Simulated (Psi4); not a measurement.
**SiCl4 (silicon tetrachloride): B3LYP/6-31G(d) (spherical functions)**

Aim: the energy change on altering one bond length of SiCl4 (silicon tetrachloride) at B3LYP/6-31G* (spherical functions), from 2 runs. 

The results are computed with Psi4 1.11.

1 further run of the same task is left out (it didn't finish).

**Experimental background.**

Silicon tetrachloride is a tetrahedral molecule, described here mainly in the gas phase by values compiled in reference works, which serve for orientation rather than as fine tests. The Si–Cl bond length is 202.0 pm [5].

Photoelectron spectroscopy of the valence shell gives an adiabatic ionisation energy of 11.79 ± 0.01 eV for the 1t₁ orbital [1]. The vertical value for the same orbital is 12.12 ± 0.02 eV [1], which is 0.33 eV higher, so the two should not be interchanged in a comparison. Further vertical energies include 13.03 ± 0.03 eV for 3t₂, 15.27 ± 0.01 eV for 2t₂ and 18.10 ± 0.02 eV for 2a₁ [1].

In the core region, the Si 2p binding energy of the gas is 110.3 eV, also from photoelectron spectroscopy [7]. Spin–orbit coupling, absent from a scalar-relativistic calculation, places 2p₃/₂ roughly 0.2 eV below the weighted mean of the Si 2p level and 2p₁/₂ roughly 0.4 eV above it.

The compiled vibrational frequencies, which probably come from Raman spectra of the liquid, are 150 cm⁻¹ for the doubly degenerate bend, 221 cm⁻¹ for the triply degenerate bend and 424 cm⁻¹ for the symmetric stretch [8]. For the triply degenerate stretch the same compilation gives 608 cm⁻¹ [8], an older value that is low beside the usual gas-phase one near 620 cm⁻¹.

The enthalpy of formation of the gas from the elements is tabulated as −657.0 kJ/mol [2] and as −662.75 kJ/mol [3], a difference of 5.75 kJ/mol. An older compiled value at 298.15 K, −150 ± 1 kcal/mol [4], is about 30 to 35 kJ/mol less negative than these, well outside its stated uncertainty, and is doubtful.

The tabulated mean Si–Cl bond energy is 381 kJ/mol [6], which is low beside the mean of roughly 400 kJ/mol that follows from the first two formation enthalpies above. It is also well below the energy needed to remove the first chlorine atom from SiCl₄ and is not to be compared with a calculated first dissociation energy.

Sources

[1] a printed reference work, on photoelectron ionization energies of small inorganic molecules
[2] a printed reference work, on standard thermodynamic data of inorganic and organic substances
[3] a printed reference work, on thermochemical and exergy tables of inorganic chemicals
[4] a printed reference work, on thermodynamic tables of gaseous halides and elements
[5] a printed reference work, on bond lengths and angles of period 3 molecules
[6] a printed reference work, on properties and production of silicon halides
[7] a printed reference work, on core-level binding energies from photoelectron spectroscopy
[8] a printed reference work, on molecular constants of gaseous chlorine compounds

The runs below aren't set against these values.

### Step 1. The system as given

The species is SiCl4 (5 atoms), meant as a singlet with charge 0. As SMILES, `Cl[Si](Cl)(Cl)Cl`. Geometry: relaxed at PBE0-D4/def2-TZVP.

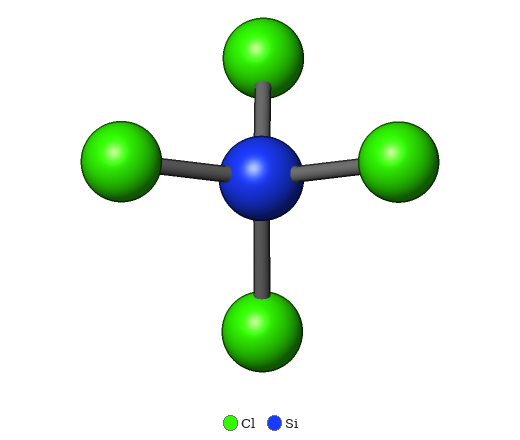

Viewed from a chosen angle; chlorine green, silicon blue.

### Step 2. Energy and gradient at B3LYP/6-31G(d) (spherical functions)

File input.in:

```
memory 1600 mb

molecule {
  0 1
  Cl    -0.962600    -0.087600     1.762300
  Si     0.010000    -0.014700    -0.008300
  Cl     1.655400    -1.185900     0.078100
  Cl    -1.212100    -0.676900    -1.476100
  Cl     0.559300     1.891400    -0.397500
  symmetry c1
}

set globals {
  basis                6-31G*
  puream               true
  e_convergence        1e-09
  d_convergence        1e-08
  scf_type             pk
  dft_radial_points    99
  dft_spherical_points 590
}

e_tot, wfn = gradient('b3lyp', return_wfn=True)
oeprop(wfn, 'DIPOLE', 'QUADRUPOLE', 'LOWDIN_CHARGES')
print_variables()
```

Started as:

```console
$ psi4 -i input.in -o input.out -n 1
```

input.out:

```text
[...]
  Running in c1 symmetry.
[...]
  Nuclear repulsion =  527.177977359409056
[...]
  Multiplicity = 1
[...]
  Nalpha       = 41
  Nbeta        = 41
[...]
    Number of basis functions: 90
[...]
   @RKS iter   1: -2130.40399966554105    2.79609e-01   3.33510e-03 DIIS/ADIIS
[...]
   @RKS iter   8: -2130.45728353274944   -5.45697e-12   5.14625e-09 DIIS
[...]
  @RKS Final Energy: -2130.45728353274944
   => Energetics <=
    Nuclear Repulsion Energy =            527.1779773594090557
    One-Electron Energy =               -3993.4388339584793357
    Two-Electron Energy =                1443.8464323120624613
    DFT Exchange-Correlation Energy =    -108.0428592457416812
    Empirical Dispersion Energy =           0.0000000000000000
    VV10 Nonlocal Energy =                  0.0000000000000000
    Total Energy =                      -2130.4572835327494431
[...]
  -Total Gradient:
     Atom            X                  Y                   Z
    ------   -----------------  -----------------  -----------------
       1        0.005468066434     0.000404777083    -0.009961312971
       2       -0.000009835820     0.000010842887     0.000013608145
       3       -0.009235477135     0.006568105531    -0.000485478802
       4        0.006864937460     0.003716720341     0.008243119078
       5       -0.003082310324    -0.010704439302     0.002186605935
[...]
 Multipole Moments:
 ------------------------------------------------------------------------------------
     Multipole            Electronic (a.u.)      Nuclear  (a.u.)        Total (a.u.)
 ------------------------------------------------------------------------------------
 L = 1.  Multiply by 2.5417464519 to convert [e a0] to [Debye]
 Dipole X            :         -0.0000390            0.0000000           -0.0000390
 Dipole Y            :          0.0001016            0.0000314            0.0001330
 Dipole Z            :          0.0000546           -0.0000000            0.0000546
 Magnitude           :                                                    0.0001489
 L = 2.  Multiply by 1.3450342976 to convert [e a0^2] to [Debye ang]
 Quadrupole XX       :       -377.8518228          330.7711795          -47.0806433
 Quadrupole XY       :         -0.0062496            0.0063992            0.0001496
[...]
```

It took 12 s on 1 thread of Intel Xeon 6975P-C (Granite Rapids), shared host; peak memory 0.86 GiB.

### Step 3. The distorted shape, same level

File cl4si.dat:

```
memory 1.6 GB

molecule molecule1 {
  Cl    -1.621766    -2.374939     2.229344
  Si    -0.649166    -2.302039     0.458744
  Cl     0.996234    -3.473239     0.545144
  Cl    -1.871266    -2.964239    -1.009056
  Cl     0.559300     1.891400    -0.397500
  units angstrom
  symmetry c1
}

set globals {
  basis 6-31G*
  puream true
  e_convergence 1e-09
  d_convergence 1e-08
  scf_type pk
  dft_radial_points 99
  dft_spherical_points 590
}

E, wfn = gradient("b3lyp", return_wfn=True)
```

Started as:

```console
$ psi4 cl4si.dat cl4si.out -n 1
```

cl4si.out, cut to the lines that bear on the results:

```text
[...]
  Running in c1 symmetry.
[...]
  Nuclear repulsion =  438.174539509258523
[...]
  Multiplicity = 1
[...]
  Nalpha       = 41
  Nbeta        = 41
[...]
    Number of basis functions: 90
[...]
   @RKS iter   1: -2130.07686513086628    1.39248e-01   4.80464e-03 DIIS/ADIIS
[...]
   @RKS iter  15: -2130.28381756022191   -2.31921e-11   4.59770e-09 DIIS
[...]
  @RKS Final Energy: -2130.28381756022191
   => Energetics <=
    Nuclear Repulsion Energy =            438.1745395092585227
    One-Electron Energy =               -3814.4772923122436623
    Two-Electron Energy =                1353.9220383341360048
    DFT Exchange-Correlation Energy =    -107.9031030913726994
    Empirical Dispersion Energy =           0.0000000000000000
    VV10 Nonlocal Energy =                  0.0000000000000000
    Total Energy =                      -2130.2838175602219053
[...]
 Multipole Moments:
 ------------------------------------------------------------------------------------
     Multipole            Electronic (a.u.)      Nuclear  (a.u.)        Total (a.u.)
 ------------------------------------------------------------------------------------
 L = 1.  Multiply by 2.5417464519 to convert [e a0] to [Debye]
 Dipole X            :         -0.6458422           -0.1035698           -0.7494120
 Dipole Y            :         -2.2409168           -0.3593609           -2.6002777
 Dipole Z            :          0.4576273            0.0733831            0.5310104
 Magnitude           :                                                    2.7577227
[...]
  -Total Gradient:
     Atom            X                  Y                   Z
    ------   -----------------  -----------------  -----------------
       1        0.002959594391    -0.006976458519    -0.007741532290
       2       -0.000259703714    -0.000861847673     0.000192246518
       3       -0.010691307706    -0.001254014561     0.001051034248
       4        0.004249857130    -0.003903652310     0.009152393843
       5        0.003744777536     0.012994310457    -0.002653375870
[...]
```

Run time: 13 s. Hardware: 1 thread of Intel Xeon 6975P-C (Granite Rapids), shared host; peak memory 0.78 GiB.

### Step 4. Outcome

Level: B3LYP/6-31G* (spherical functions).

```
                                                           quantity           value
                                          first shape: total energy  -2130.45728 Eh
                                         first shape: dipole moment          0.00 D
                                           first shape: HOMO energy        -9.32 eV
                                           first shape: LUMO energy        -0.96 eV
                                         first shape: HOMO–LUMO gap         8.36 eV
                              first shape: largest force on an atom      0.585 eV/Å
                                      distorted shape: total energy  -2130.28382 Eh
                                     distorted shape: dipole moment          7.01 D
                                       distorted shape: HOMO energy        -7.15 eV
                                       distorted shape: LUMO energy        -6.16 eV
                                     distorted shape: HOMO–LUMO gap         0.99 eV
                          distorted shape: largest force on an atom      0.709 eV/Å
energy change with the Si2–Cl5 bond stretched from 2.021 to 4.447 Å        4.720 eV
```

In words: One bond (distorted shape) is far stretched, which a spin-restricted single reference describes badly; a broken-symmetry solution may lie lower. With the Si2–Cl5 bond stretched from 2.021 to 4.447 Å the energy rises by 4.72 eV (455 kJ/mol). The first shape isn't relaxed at this level, so the change isn't measured from a minimum. A restricted reference can't describe the breaking bond well at this length. The largest force (first shape) is 0.58 eV/Å: the shape isn't a stationary point for this species at this level.
